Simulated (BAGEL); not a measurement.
**SiCl4 (SMILES Cl[Si](Cl)(Cl)Cl): HF/STO-3G (density fitting with qzvpp-jkfit)**

Aim: the energy change on altering one bond length of SiCl4 at HF/STO-3G (density fitting with qzvpp-jkfit), from 2 runs. 

The calculation is run with BAGEL 1.2.2.

7 further runs of the same task are left out: 4 that didn't finish, 3 set aside as unsound or not needed. Runs told in other sessions of the task aren't counted.

**What is known from experiment.**

Silicon tetrachloride is a tetrahedral molecule, described here mainly in the gas phase by values compiled in reference works, which serve for orientation rather than as fine tests. The Si–Cl bond length is 202.0 pm [5].

Photoelectron spectroscopy of the valence shell gives an adiabatic ionisation energy of 11.79 ± 0.01 eV for the 1t₁ orbital [1]. The vertical value for the same orbital is 12.12 ± 0.02 eV [1], which is 0.33 eV higher, so the two should not be interchanged in a comparison. Further vertical energies include 13.03 ± 0.03 eV for 3t₂, 15.27 ± 0.01 eV for 2t₂ and 18.10 ± 0.02 eV for 2a₁ [1].

In the core region, the Si 2p binding energy of the gas is 110.3 eV, also from photoelectron spectroscopy [7]. Spin–orbit coupling, absent from a scalar-relativistic calculation, places 2p₃/₂ roughly 0.2 eV below the weighted mean of the Si 2p level and 2p₁/₂ roughly 0.4 eV above it.

The compiled vibrational frequencies, which probably come from Raman spectra of the liquid, are 150 cm⁻¹ for the doubly degenerate bend, 221 cm⁻¹ for the triply degenerate bend and 424 cm⁻¹ for the symmetric stretch [8]. For the triply degenerate stretch the same compilation gives 608 cm⁻¹ [8], an older value that is low beside the usual gas-phase one near 620 cm⁻¹.

The enthalpy of formation of the gas from the elements is tabulated as −657.0 kJ/mol [2] and as −662.75 kJ/mol [3], a difference of 5.75 kJ/mol. An older compiled value at 298.15 K, −150 ± 1 kcal/mol [4], is about 30 to 35 kJ/mol less negative than these, well outside its stated uncertainty, and is doubtful.

The tabulated mean Si–Cl bond energy is 381 kJ/mol [6], which is low beside the mean of roughly 400 kJ/mol that follows from the first two formation enthalpies above. It is also well below the energy needed to remove the first chlorine atom from SiCl₄ and is not to be compared with a calculated first dissociation energy.

Sources

[1] a printed reference work, on photoelectron ionization energies of small inorganic molecules
[2] a printed reference work, on standard thermodynamic data of inorganic and organic substances
[3] a printed reference work, on thermochemical and exergy tables of inorganic chemicals
[4] a printed reference work, on thermodynamic tables of gaseous halides and elements
[5] a printed reference work, on bond lengths and angles of period 3 molecules
[6] a printed reference work, on properties and production of silicon halides
[7] a printed reference work, on core-level binding energies from photoelectron spectroscopy
[8] a printed reference work, on molecular constants of gaseous chlorine compounds

The runs below aren't set against these values.

### 1 The system as given

SiCl4 has 5 atoms, charge 0, and is taken as a singlet. SMILES: `Cl[Si](Cl)(Cl)Cl`. The coordinates come from a PBE0-D4/def2-TZVP relaxation.

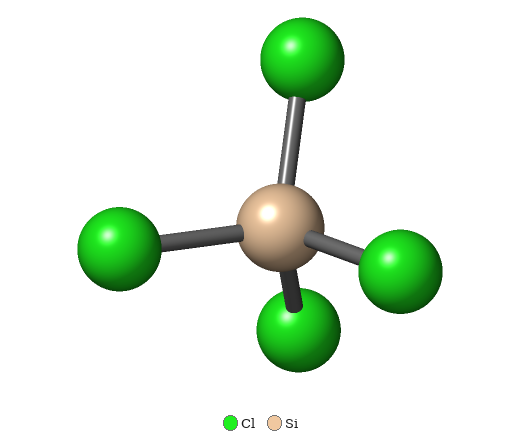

The structure, seen from a chosen angle (chlorine green, silicon light orange).

### 2 A single-point energy at HF/STO-3G (density fitting with qzvpp-jkfit)

The input, job.json:

```json
{ "bagel": [

{
  "title": "molecule",
  "basis": "sto-3g",
  "df_basis": "qzvpp-jkfit",
  "angstrom": true,
  "geometry": [
    { "atom": "Cl", "xyz": [   -0.962600,   -0.087600,    1.762300 ] },
    { "atom": "Si", "xyz": [    0.010000,   -0.014700,   -0.008300 ] },
    { "atom": "Cl", "xyz": [    1.655400,   -1.185900,    0.078100 ] },
    { "atom": "Cl", "xyz": [   -1.212100,   -0.676900,   -1.476100 ] },
    { "atom": "Cl", "xyz": [    0.559300,    1.891400,   -0.397500 ] }
  ]
},
{ "title": "hf" },
{ "title": "print", "file": "orbitals.molden", "orbitals": true }

]}
```

Run with:

```console
$ BAGEL_NUM_THREADS=1 BAGEL job.json > job.out
```

The program printed:

```text
* using 1 threads per process

  ===============================================================
  ===============================================================

  *** Geometry ***

  { "atom" : "Cl", "xyz" : [     -1.819050,     -0.165540,      3.330264 ] },
  { "atom" : "Si", "xyz" : [      0.018897,     -0.027779,     -0.015685 ] },
  { "atom" : "Cl", "xyz" : [      3.128253,     -2.241026,      0.147588 ] },
  { "atom" : "Cl", "xyz" : [     -2.290537,     -1.279156,     -2.789425 ] },
  { "atom" : "Cl", "xyz" : [      1.056924,      3.574228,     -0.751166 ] },

  Number of auxiliary basis functions:      640

  Since a DF basis is specified, we compute 2- and 3-index integrals:
    o Being stored without compression. Storage requirement is 0.010 GB

  Number of basis functions:       45
  Number of electrons      :       82

    * METHOD: MOLECULE                             0.51

  *** RHF ***

  === Nuclear Repulsion ===
   527.1779773594

      * DIIS with orbital gradients will be used.

  === RHF iteration (sto-3g) ===
      0      -2103.96091192          0.01215731           0.13
      1      -2104.11491170          0.00302306           0.12
      2      -2104.12294407          0.00026643           0.12
      3      -2104.12310556          0.00004163           0.12
      4      -2104.12310946          0.00000287           0.12
      5      -2104.12310947          0.00000045           0.12
      6      -2104.12310947          0.00000002           0.12
      7      -2104.12310947          0.00000000           0.12
    * SCF iteration converged.

    * Permanent dipole moment:
           (    0.000005,    -0.000182,    -0.000007) a.u.

    * METHOD: HF                                   1.19

    * METHOD: PRINT                                0.01

  ===============================================================
```

Wall time 1.9 s (1 thread of Arm Neoverse N1, shared host).

### 3 The distorted shape at the same level

The input, calc.json:

```json
{ "bagel" : [

{
  "title" : "molecule",
  "basis" : "sto-3g",
  "df_basis" : "qzvpp-jkfit",
  "angstrom" : true,
  "geometry" : [
    { "atom" : "Cl", "xyz" : [   -1.621766,   -2.374939,    2.229344 ] },
    { "atom" : "Si", "xyz" : [   -0.649166,   -2.302039,    0.458744 ] },
    { "atom" : "Cl", "xyz" : [    0.996234,   -3.473239,    0.545144 ] },
    { "atom" : "Cl", "xyz" : [   -1.871266,   -2.964239,   -1.009056 ] },
    { "atom" : "Cl", "xyz" : [    0.559300,    1.891400,   -0.397500 ] }
  ]
},
{ "title" : "hf" },
{ "title" : "print", "file" : "orbitals.molden", "orbitals" : true }

]}
```

Run with:

```console
$ BAGEL_NUM_THREADS=1 BAGEL calc.json > calc.out
```

The program printed:

```text
* using 1 threads per process

  ===============================================================
  ===============================================================

  *** Geometry ***

  { "atom" : "Cl", "xyz" : [     -3.064694,     -4.487984,      4.212850 ] },
  { "atom" : "Si", "xyz" : [     -1.226746,     -4.350223,      0.866901 ] },
  { "atom" : "Cl", "xyz" : [      1.882609,     -6.563470,      1.030173 ] },
  { "atom" : "Cl", "xyz" : [     -3.536180,     -5.601600,     -1.906839 ] },
  { "atom" : "Cl", "xyz" : [      1.056924,      3.574228,     -0.751166 ] },

  Number of auxiliary basis functions:      640

  Since a DF basis is specified, we compute 2- and 3-index integrals:
    o Being stored without compression. Storage requirement is 0.010 GB

  Number of basis functions:       45
  Number of electrons      :       82

    * METHOD: MOLECULE                             0.51

  *** RHF ***

  === Nuclear Repulsion ===
   438.1745395093

      * DIIS with orbital gradients will be used.

  === RHF iteration (sto-3g) ===
      0      -2103.57184475          0.01347406           0.13
      1      -2103.40860200          0.01107753           0.12
      2      -2103.75412212          0.00437264           0.12
      3      -2103.48608444          0.00647907           0.12
      4      -2103.76612598          0.00266711           0.12
      5      -2103.77094675          0.00196564           0.12
      6      -2103.76940136          0.00200822           0.12
      7      -2103.49393007          0.00575323           0.12
      8      -2103.49385677          0.00575871           0.12
      9      -2103.49443119          0.00570326           0.12
     10      -2103.76889182          0.00208211           0.12
     11      -2103.77063285          0.00203688           0.12
     12      -2103.77074664          0.00257180           0.12
     13      -2103.76952695          0.00193362           0.12
     14      -2103.47360655          0.00738500           0.12
     15      -2103.47372636          0.00739071           0.12
[... 52 lines of this table left out ...]
     68      -2103.84520157          0.00000532           0.12
     69      -2103.84520261          0.00001558           0.12
     70      -2103.84520262          0.00003556           0.12
     71      -2103.84520509          0.00000156           0.12
     72      -2103.84520515          0.00000140           0.12
     73      -2103.84520515          0.00000060           0.12
     74      -2103.84520515          0.00000003           0.12
     75      -2103.84520515          0.00000000           0.12
    * SCF iteration converged.

    * Permanent dipole moment:
           (    0.593383,     2.058908,    -0.420438) a.u.

    * METHOD: HF                                   9.52

    * METHOD: PRINT                                0.01

  ===============================================================
```

Run time: 10 s. Hardware: 1 thread of Arm Neoverse N1, shared host.

### 4 Results

Level: HF/STO-3G (density fitting with qzvpp-jkfit).

| quantity | value |
| --- | --- |
| first shape: total energy | -2104.12311 Eh |
| first shape: dipole moment | 0.00 D |
| first shape: HOMO energy | -12.11 eV |
| first shape: LUMO energy | 5.06 eV |
| first shape: HOMO–LUMO gap | 17.17 eV |
| distorted shape: total energy | -2103.84521 Eh |
| distorted shape: dipole moment | 5.55 D |
| distorted shape: HOMO energy | -6.16 eV |
| distorted shape: LUMO energy | -2.51 eV |
| distorted shape: HOMO–LUMO gap | 3.64 eV |
| energy change with the Si2–Cl5 bond stretched from 2.021 to 4.447 Å | 7.562 eV |

One bond (distorted shape) is far stretched, which a spin-restricted single reference describes badly; a broken-symmetry solution may lie lower. With the Si2–Cl5 bond stretched from 2.021 to 4.447 Å the energy rises by 7.56 eV (174 kcal/mol). The first shape isn't relaxed at this level, so the change isn't measured from a minimum. A restricted reference can't describe the breaking bond well at this length. The minimal basis adds a large error of its own.
